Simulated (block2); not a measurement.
# SbH3 (SMILES [SbH3]): DMRG/STO-3G

What is the vertical ionisation energy of SbH3 at DMRG/STO-3G? 

The calculation is run with block2 0.5.4.

4 further runs of the same task are left out: 4 set aside as unsound or not needed.

**What is known from experiment.**

The values are for the gas and come from reference works. The best established concern the shape of the molecule, a threefold-symmetric pyramid with bond angles close to 90°. Microwave spectroscopy gives an Sb–H bond length of 1.704 Å and an H–Sb–H angle of 91.6° [6]. Other compiled bond lengths are 1.7073 ± 0.0025 Å [5] and, as an effective ground-state (r₀) length, 1.71 Å [4]. Other compiled angles are 91.5° [9] and 91.7° [8]. Among these values the lengths span 0.006 Å and the angles 0.2°. The compiled rotational constant is 2.94 cm⁻¹ [4]. It fits this geometry if it refers to rotation about an axis perpendicular to the threefold axis; the constant about the threefold axis itself would be near 2.8 cm⁻¹.

The four fundamentals are equally well placed. Infrared/Raman spectroscopy of the gas puts the symmetric Sb–H stretch ν₁ at 1891 cm⁻¹ and the degenerate stretch ν₃ at 1894 cm⁻¹, so the two nearly coincide [12]. The same source gives 782 cm⁻¹ for the symmetric deformation ν₂ and 831 cm⁻¹ for the degenerate deformation ν₄ [12]. The compiled values 781.5 and 830.9 cm⁻¹ [10] are the same to within rounding. In SbD₃, ν₄ falls to 593 cm⁻¹ [11], lower by a factor of about 1.4, as expected for a motion carried almost wholly by the light atoms.

The first ionisation energy is 9.54 ± 0.03 eV [7], and the ultraviolet absorption has a maximum at 197 nm [13], or about 6.3 eV. The bond dissociation energy for H₂Sb–H is given as 288.3 kJ/mol [13]; the source heads it as a well depth, but it appears to be a dissociation enthalpy near 298 K. Against a static calculation, anharmonicity places the observed stretching fundamentals some 70 cm⁻¹ below the harmonic wavenumbers, and zero-point energy places the H₂Sb–H dissociation energy at 0 K roughly 20 kJ/mol below the well depth; the enthalpy at 298 K lies roughly 6 kJ/mol above the 0 K value.

The electric dipole moment is small. A compiled value of 0.116 D goes back to work of 1951 [15], and the 0.12 D given elsewhere [14] agrees with it to two figures.

The nuclear quadrupole coupling constants e²Qq are also old, from work of 1955. For SbH₃ they are 458.7 ± 0.8 MHz for ¹²¹Sb and 586.0 ± 0.8 MHz for ¹²³Sb [15]. For SbD₃ they are 465.4 ± 0.8 and 592.8 ± 0.8 MHz [15]. Deuteration thus raises the constant by nearly 7 MHz for either nucleus, well beyond the quoted uncertainties. In both species the ¹²³Sb constant is larger by rather more than a quarter, in keeping with the larger quadrupole moment of that nucleus.

The least settled quantity here is the enthalpy of formation of the gas from the elements. The compiled values of 34.681 kcal/mol at 298.15 K [1] and 145.11 kJ/mol [3] are the same figure in different units. Another compiled value at 298.15 K is 34 kcal/mol [2], lower by about 0.7 kcal/mol, which is more than rounding explains.

Sources

[1] a printed reference work, on standard thermochemical properties of inorganic compounds
[2] a printed reference work, on standard thermodynamic data of elements and inorganic compounds
[3] a printed reference work, on standard thermodynamic data of inorganic and small organic substances
[4] a printed reference work, on rotational constants and geometries of four-atomic molecules
[5] a printed reference work, on bonding and structure of organoarsenic and organoantimony compounds
[6] a printed reference work, on gas-phase molecular structures of inorganic molecules
[7] a printed reference work, on ionisation energies of gas-phase atoms and small molecules
[8] a printed reference work, on bond lengths and angles of gas-phase molecules
[9] a printed reference work, on XH stretching frequencies of simple hydrides
[10] a printed reference work, on vibrational frequencies and rotational constants of small molecules
[11] a printed reference work, on vibrational frequencies of pyramidal XH3 molecules
[12] a printed reference work, on spectroscopy and analysis of organoarsenic and related compounds
[13] a printed reference work, on structure and properties of AH3 type molecules
[14] a printed reference work, on dielectric and dipole properties of inorganic substances
[15] a printed reference work, on properties of arsenic, antimony and bismuth trihydrides

This is context; the session makes no direct comparison.

### 1 Starting point

SbH3: 4 atoms, total charge 0, spin state singlet. SMILES: `[SbH3]`. The shape is that of a PBE0-D4/def2-TZVP optimisation.

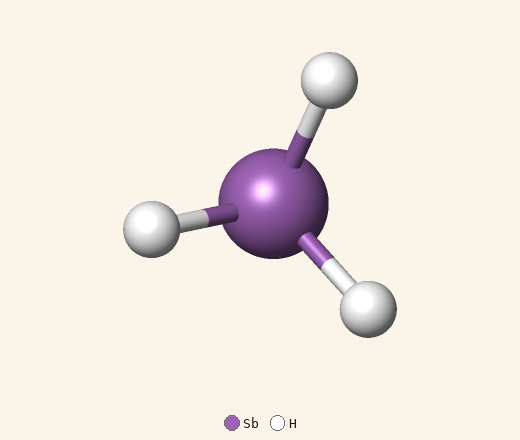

Viewed from a chosen angle; antimony purple, hydrogen white.

### 2 The energy at DMRG/STO-3G

dmrg.py

```python
import numpy as np
from pyscf import cc, dft, gto, mcscf, mp, scf
from pyblock2._pyscf.ao2mo import integrals as itg
from pyblock2.driver.core import DMRGDriver, SymmetryTypes

geom = """
Sb     0.456300    -0.309800    -0.464500
H      0.843900     0.072200     1.153900
H     -1.039100    -0.984400     0.008900
H     -0.261000     1.221900    -0.698300
"""
mol = gto.M(
    atom=geom,
    basis="sto-3g",
    verbose=4,
    max_memory=2000,
)
print("nao                     : %d" % (mol.nao))
mf = scf.RHF(mol)
mf.conv_tol = 1e-10
mf.max_cycle = 200
mf.kernel()
if not mf.converged:
    mf = mf.newton().run(mf.mo_coeff, mf.mo_occ)
print(f"E(SCF)                  : {mf.e_tot:.10f}")
# MP2, CCSD and CCSD(T) with the same frozen core
ref = mf
pt = mp.MP2(ref, frozen=18).run()
mycc = cc.CCSD(ref, frozen=18)
mycc.max_cycle = 150
mycc.kernel()
print(f"E(MP2)                  : {pt.e_tot:.10f}")
if mycc.converged:
    print(f"CCSD total energy       : {mycc.e_tot:.10f}")
    print(f"E(CCSD(T))              : {mycc.e_tot + mycc.ccsd_t():.10f}")
    print(f"T1                      : {mycc.get_t1_diagnostic():.4f}")
# a few density functionals on the same geometry and basis
ks = dft.RKS(mol, xc="hse06").set(conv_tol=1e-9, verbose=3).run()
if ks.converged:
    print(f"E(HSE06)                : {ks.e_tot:.8f}")
ks = dft.RKS(mol, xc="blyp").set(conv_tol=1e-9, verbose=3).run()
if ks.converged:
    print(f"E(BLYP)                 : {ks.e_tot:.8f}")
ks = dft.RKS(mol, xc="lda,vwn5").set(conv_tol=1e-9, verbose=3).run()
if ks.converged:
    print(f"E(SVWN5)                : {ks.e_tot:.8f}")
ks = dft.RKS(mol, xc="tpss").set(conv_tol=1e-9, verbose=3).run()
if ks.converged:
    print("E(TPSS)                 : %.8f" % (ks.e_tot))
ncas, n_elec, spin, ecore, h1e, g2e, orb_sym = itg.get_rhf_integrals(mf, ncore=18, ncas=12, pg_symm=False, g2e_symm=8)
dmrg = DMRGDriver(scratch="./tmp", symm_type=SymmetryTypes.SU2, stack_mem=1500 << 20, n_threads=1)
dmrg.initialize_system(n_sites=ncas, n_elec=n_elec, spin=spin, orb_sym=orb_sym)
mpo = dmrg.get_qc_mpo(h1e=h1e, g2e=g2e, ecore=ecore, iprint=0)
occs = np.array([1.8] * 9 + [0.2] * 3)
psi = dmrg.get_random_mps(tag="GS", bond_dim=25, nroots=1, occs=occs)
bond_dims = [25] * 3 + [50] * 3 + [100] * 4
noises = [0.0001] * 3 + [0.0001] * 3 + [1e-05] * 4 + [0]
thrds = [1e-07] * 10
e = dmrg.dmrg(mpo, psi, n_sweeps=16, tol=1e-07, bond_dims=bond_dims, noises=noises, thrds=thrds, iprint=1)
ms, dws, es = dmrg.get_dmrg_results()
print("discarded weight        : %.3e" % (dws[-1]))
print("final energy            : %.10f" % (e))
csf, coef = dmrg.get_csf_coefficients(psi, cutoff=0.08, iprint=1)
print("c0^2                    : %.4f" % (np.max(np.abs(coef)) ** 2))
# exact diagonalisation in the same space
ci = mcscf.CASCI(mf, 12, (9, 9))
ci.fix_spin_(ss=0)
ci.fcisolver.conv_tol = 1e-10
ci.fcisolver.max_cycle = 200
ci.kernel()
print(f"exact diagonalisation   : {ci.e_tot:.10f}")
```

Run with:

```bash
python dmrg.py
```

Log:

```text
[INPUT] verbose = 4
[INPUT] num. atoms = 4
[INPUT] num. electrons = 54
[INPUT] charge = 0
[INPUT] spin (= nelec alpha-beta = 2S) = 0
[INPUT] symmetry False subgroup None
[INPUT] Mole.unit = angstrom
[INPUT] Symbol           X                Y                Z      unit          X                Y                Z       unit  Magmom
[INPUT]  1 Sb     0.456300000000  -0.309800000000  -0.464500000000 AA    0.862282030639  -0.585437153390  -0.877777784860 Bohr   0.0
[INPUT]  2 H      0.843900000000   0.072200000000   1.153900000000 AA    1.594739876520   0.136438226194   2.180554975136 Bohr   0.0
[INPUT]  3 H     -1.039100000000  -0.984400000000   0.008900000000 AA   -1.963614416036  -1.860246397022   0.016818562509 Bohr   0.0
[INPUT]  4 H     -0.261000000000   1.221900000000  -0.698300000000 AA   -0.493218518511   2.309056351606  -1.319595752784 Bohr   0.0

[... 44 lines left out ...]
converged SCF energy = -6253.07823239162
[... 23 lines left out ...]
Init t2, MP2 energy = -6253.11693731062  E_corr(MP2) -0.0387049189938177
[... 10 lines left out ...]
CCSD converged
[... 2 lines left out ...]
CCSD total energy       : -6253.1378596804
[... 12 lines left out ...]
converged SCF energy = -6254.84381881658
[... 10 lines left out ...]
converged SCF energy = -6255.06033695888
[... 10 lines left out ...]
converged SCF energy = -6249.29334577593
[... 10 lines left out ...]
converged SCF energy = -6254.92972719043
[... 35 lines left out ...]
discarded weight        : 3.711e-09
final energy            : -6253.1380684755
mps center changed (temporarily)
DTRIE T =      0.001
Number of CSF =          3 (cutoff =      0.08)
Sum of weights of included CSF =    0.957789242226357

CSF          0 222222222000  =    0.970958361713286
CSF          1 222222202200  =   -0.086690173169552
CSF          2 222222022020  =   -0.086682846753222
c0^2                    : 0.9428

******** <class 'pyscf.mcscf.casci.CASCI'> ********
CAS (9e+9e, 12o), ncore = 18, nvir = 0
natorb = False
canonicalization = True
sorting_mo_energy = False
max_memory 2000 MB (current use 335 MB)
******** <class 'pyscf.fci.addons.SpinPenaltyFCISolver'> ********
max. cycles = 200
conv_tol = 1e-10
davidson only = True
linear dependence = 1e-12
level shift = 0.001
max iter space = 12
max_memory 2000 MB
nroots = 1
pspace_size = 400
spin = None
Density matrix diagonal elements [1.99986671 1.99986672 1.99991891 1.99991891 1.99998198 1.98654924
 1.96060507 1.96060202 1.97675196 0.04319284 0.04318942 0.02955622]
CASCI converged
CASCI E = -6253.13806848007  E(CI) = -97.7986494187689  S^2 = 0.0000000
exact diagonalisation   : -6253.1380684801
```

Wall time 15 s (1 thread of Intel Xeon Platinum 8259CL at 2.50GHz (Skylake/Cascade Lake), shared host); peak memory 0.32 GiB.

### 3 The doublet cation: a single-point energy at DMRG/STO-3G

mol.xyz

```xyz
4
H3Sb
Sb     0.456300    -0.309800    -0.464500
H      0.843900     0.072200     1.153900
H     -1.039100    -0.984400     0.008900
H     -0.261000     1.221900    -0.698300
```

block2_dmrg.py

```python
import numpy as np
from pyscf import cc, dft, gto, lo, mcscf, mp, scf
from pyblock2._pyscf.ao2mo import integrals as itg
from pyblock2.driver.core import DMRGDriver, SymmetryTypes

mol = gto.M(atom="mol.xyz", basis="sto-3g", charge=1, spin=1, verbose=4)
print("basis functions         : %d" % (mol.nao))
mf = scf.ROHF(mol)
mf.conv_tol = 1e-10
mf.max_cycle = 200
mf.kernel()
if not mf.converged:
    mf = mf.newton().run(mf.mo_coeff, mf.mo_occ)
print("E(SCF)                  : %.10f" % (mf.e_tot))
# single-reference ladder for comparison
ref = scf.UHF(mol).run(mf.make_rdm1(), conv_tol=1e-10)
pt = mp.MP2(ref, frozen=18).run()
mycc = cc.CCSD(ref, frozen=18)
mycc.max_cycle = 150
mycc.kernel()
print(f"MP2 total energy        : {pt.e_tot:.10f}")
if mycc.converged:
    print(f"E(CCSD)                 : {mycc.e_tot:.10f}")
    print("CCSD(T) total energy    : %.10f" % (mycc.e_tot + mycc.ccsd_t()))
# a few density functionals on the same geometry and basis
ks = dft.UKS(mol, xc="hse06").set(conv_tol=1e-9, verbose=3).run(mf.make_rdm1())
if ks.converged:
    print(f"E(HSE06)                : {ks.e_tot:.8f}")
ks = dft.UKS(mol, xc="blyp").set(conv_tol=1e-9, verbose=3).run(mf.make_rdm1())
if ks.converged:
    print("E(BLYP)                 : %.8f" % (ks.e_tot))
ks = dft.UKS(mol, xc="lda,vwn5").set(conv_tol=1e-9, verbose=3).run(mf.make_rdm1())
if ks.converged:
    print("E(SVWN5)                : %.8f" % (ks.e_tot))
ks = dft.UKS(mol, xc="tpss").set(conv_tol=1e-9, verbose=3).run(mf.make_rdm1())
if ks.converged:
    print("E(TPSS)                 : %.8f" % (ks.e_tot))
# split localisation
mo = mf.mo_coeff.copy()
for a, b in ((18, 26), (27, 30)):
    if b - a > 1:
        mo[:, a:b] = lo.Boys(mol, mo[:, a:b]).kernel()
mf.mo_coeff = mo
ncas, n_elec, spin, ecore, h1e, g2e, orb_sym = itg.get_rhf_integrals(mf, ncore=18, ncas=12, pg_symm=False, g2e_symm=1)
driver = DMRGDriver(scratch="./tmp", symm_type=SymmetryTypes.SU2, stack_mem=1500 << 20, n_threads=1)
# order the orbitals along the chain
idx = driver.orbital_reordering(h1e, g2e, method="fiedler")
print("orbital order:", idx.tolist())
h1e = h1e[np.ix_(idx, idx)]
g2e = g2e[np.ix_(idx, idx, idx, idx)]
orb_sym = np.array(orb_sym)[idx]
driver.initialize_system(n_sites=ncas, n_elec=n_elec, spin=spin, orb_sym=orb_sym)
mpo = driver.get_qc_mpo(h1e=h1e, g2e=g2e, ecore=ecore, iprint=0)
occs = np.array([1.8] * 8 + [1.0] * 1 + [0.2] * 3)[idx]
ket = driver.get_random_mps(tag="GS", bond_dim=25, nroots=1, occs=occs)
bond_dims = [25] * 3 + [50] * 3 + [75] * 2 + [100] * 3
noises = [0.001] * 3 + [0.0001] * 3 + [0.0001] * 2 + [1e-05] * 3 + [0]
thrds = [1e-08] * 11
e = driver.dmrg(mpo, ket, n_sweeps=17, tol=1e-06, bond_dims=bond_dims, noises=noises, thrds=thrds, iprint=2)
ms, dws, es = driver.get_dmrg_results()
print("max discarded weight    : %.3e" % (dws[-1]))
print(f"E(final)                : {e:.10f}")
dm1 = driver.get_1pdm(ket)
print("natural occupations     :", np.round(np.linalg.eigvalsh(dm1)[::-1], 5).tolist())
c_act = mf.mo_coeff[:, 18:30][:, idx]
dm_ao = c_act @ dm1 @ c_act.T + 2 * mf.mo_coeff[:, :18] @ mf.mo_coeff[:, :18].T
print("dipole moment (debye)   :", np.round(scf.hf.dip_moment(mol, dm_ao, verbose=0), 4).tolist())
print("max block entropy       : %.4f" % (max(driver.get_bipartite_entanglement(ket))))
# FCI check
ci = mcscf.CASCI(mf, 12, (9, 8))
ci.fix_spin_(ss=0.75)
ci.fcisolver.conv_tol = 1e-10
ci.fcisolver.max_cycle = 200
ci.kernel()
print(f"FCI energy              : {ci.e_tot:.10f}")
```

Run with:

```bash
python block2_dmrg.py
```

Log:

```text
[INPUT] verbose = 4
[INPUT] num. atoms = 4
[INPUT] num. electrons = 53
[INPUT] charge = 1
[INPUT] spin (= nelec alpha-beta = 2S) = 1
[INPUT] symmetry False subgroup None
[INPUT] Mole.unit = angstrom
[INPUT] Symbol           X                Y                Z      unit          X                Y                Z       unit  Magmom
[INPUT]  1 Sb     0.456300000000  -0.309800000000  -0.464500000000 AA    0.862282030639  -0.585437153390  -0.877777784860 Bohr   0.0
[INPUT]  2 H      0.843900000000   0.072200000000   1.153900000000 AA    1.594739876520   0.136438226194   2.180554975136 Bohr   0.0
[INPUT]  3 H     -1.039100000000  -0.984400000000   0.008900000000 AA   -1.963614416036  -1.860246397022   0.016818562509 Bohr   0.0
[INPUT]  4 H     -0.261000000000   1.221900000000  -0.698300000000 AA   -0.493218518511   2.309056351606  -1.319595752784 Bohr   0.0

[... 98 lines left out ...]
converged SCF energy = -6252.84014772067  <S^2> = 0.75876906  2S+1 = 2.0087499
[... 178 lines left out ...]
 <-- Site =    2-   3 .. Mmps =   25 Ndav =   3 E =  -6252.8644719822 Error = 2.53e-06 FLOPS = 5.62e+08 Tdav = 0.00 T = 0.01
[... 54 lines left out ...]
 --> Site =    3-   4 .. Mmps =   50 Ndav =   7 E =  -6252.9016154322 Error = 1.06e-05 FLOPS = 4.63e+09 Tdav = 0.02 T = 0.06
[... 45 lines left out ...]
 --> Site =    9-  10 .. Mmps =   54 Ndav =   1 E =  -6252.9016642753 Error = 8.21e-21 FLOPS = 1.01e+09 Tdav = 0.00 T = 0.02
[... 54 lines left out ...]
 <-- Site =    6-   7 .. Mmps =  100 Ndav =   1 E =  -6252.9016702857 Error = 5.31e-14 FLOPS = 6.61e+09 Tdav = 0.01 T = 0.25
[... 40 lines left out ...]
 <-- Site =    5-   6 .. Mmps =   94 Ndav =   1 E =  -6252.9016703114 Error = 3.04e-21 FLOPS = 9.14e+09 Tdav = 0.01 T = 0.20
 <-- Site =    4-   5 .. Mmps =  100 Ndav =   2 E =  -6252.9016707854 Error = 9.08e-08 FLOPS = 1.07e+10 Tdav = 0.03 T = 0.13
 <-- Site =    3-   4 .. Mmps =  100 Ndav =   2 E =  -6252.9016713186 Error = 2.49e-07 FLOPS = 7.13e+09 Tdav = 0.01 T = 0.08
 <-- Site =    2-   3 .. Mmps =   71 Ndav =   1 E =  -6252.9016705296 Error = 1.02e-19 FLOPS = 2.63e+09 Tdav = 0.00 T = 0.05
 <-- Site =    1-   2 .. Mmps =   36 Ndav =   1 E =  -6252.9016705296 Error = 9.20e-20 FLOPS = 1.08e+09 Tdav = 0.00 T = 0.02
 <-- Site =    0-   1 .. Mmps =   12 Ndav =   1 E =  -6252.9016705296 Error = 1.86e-20 FLOPS = 2.05e+08 Tdav = 0.00 T = 0.01
[... 8 lines left out ...]
max discarded weight    : 2.491e-07
E(final)                : -6252.9016713186
natural occupations     : [1.99998, 1.99998, 1.99998, 1.99992, 1.99992, 1.9777, 1.94923, 1.94923, 1.00471, 0.04579, 0.04578, 0.02778]
dipole moment (debye)   : [2.4918, -1.6918, -2.5366]
max block entropy       : 0.3594

******** <class 'pyscf.mcscf.casci.CASCI'> ********
CAS (9e+8e, 12o), ncore = 18, nvir = 0
natorb = False
canonicalization = True
sorting_mo_energy = False
max_memory 1800 MB (current use 351 MB)
******** <class 'pyscf.fci.addons.SpinPenaltyFCISolver'> ********
max. cycles = 200
conv_tol = 1e-10
davidson only = True
linear dependence = 1e-12
level shift = 0.001
max iter space = 12
max_memory 1800 MB
nroots = 1
pspace_size = 400
spin = None
Density matrix diagonal elements [1.99975223 1.99975086 1.99997034 1.99996929 1.99997198 1.95883221
 1.95882888 1.95882801 1.00467145 0.0398098  0.03980594 0.03980901]
CASCI converged
CASCI E = -6252.90167178867  E(CI) = -97.5591484100032  S^2 = 0.7500000
FCI energy              : -6252.9016717887
```

Wall time 21 s (1 thread of Intel Xeon Platinum 8259CL at 2.50GHz (Skylake/Cascade Lake), shared host); peak memory 0.33 GiB.

### 4 What came out

At DMRG/STO-3G, 18 core orbitals frozen:

| quantity | value |
| --- | --- |
| run 1, DMRG/STO-3G: total energy | -6253.13807 Eh |
| run 1, DMRG/STO-3G: T1 diagnostic of the CCSD step | 0.005 |
| doublet cation: total energy | -6252.90167 Eh |
| vertical ionisation energy (to the doublet cation) | 6.433 eV |

In words: Removing an electron at fixed nuclei costs 6.43 eV (621 kJ/mol). In a minimal basis such a difference can be off by several eV, whatever the method. Relativity is left out (run 1, DMRG/STO-3G) although the molecule holds a heavy atom. Relativity is left out (doublet cation) although the molecule holds a heavy atom.
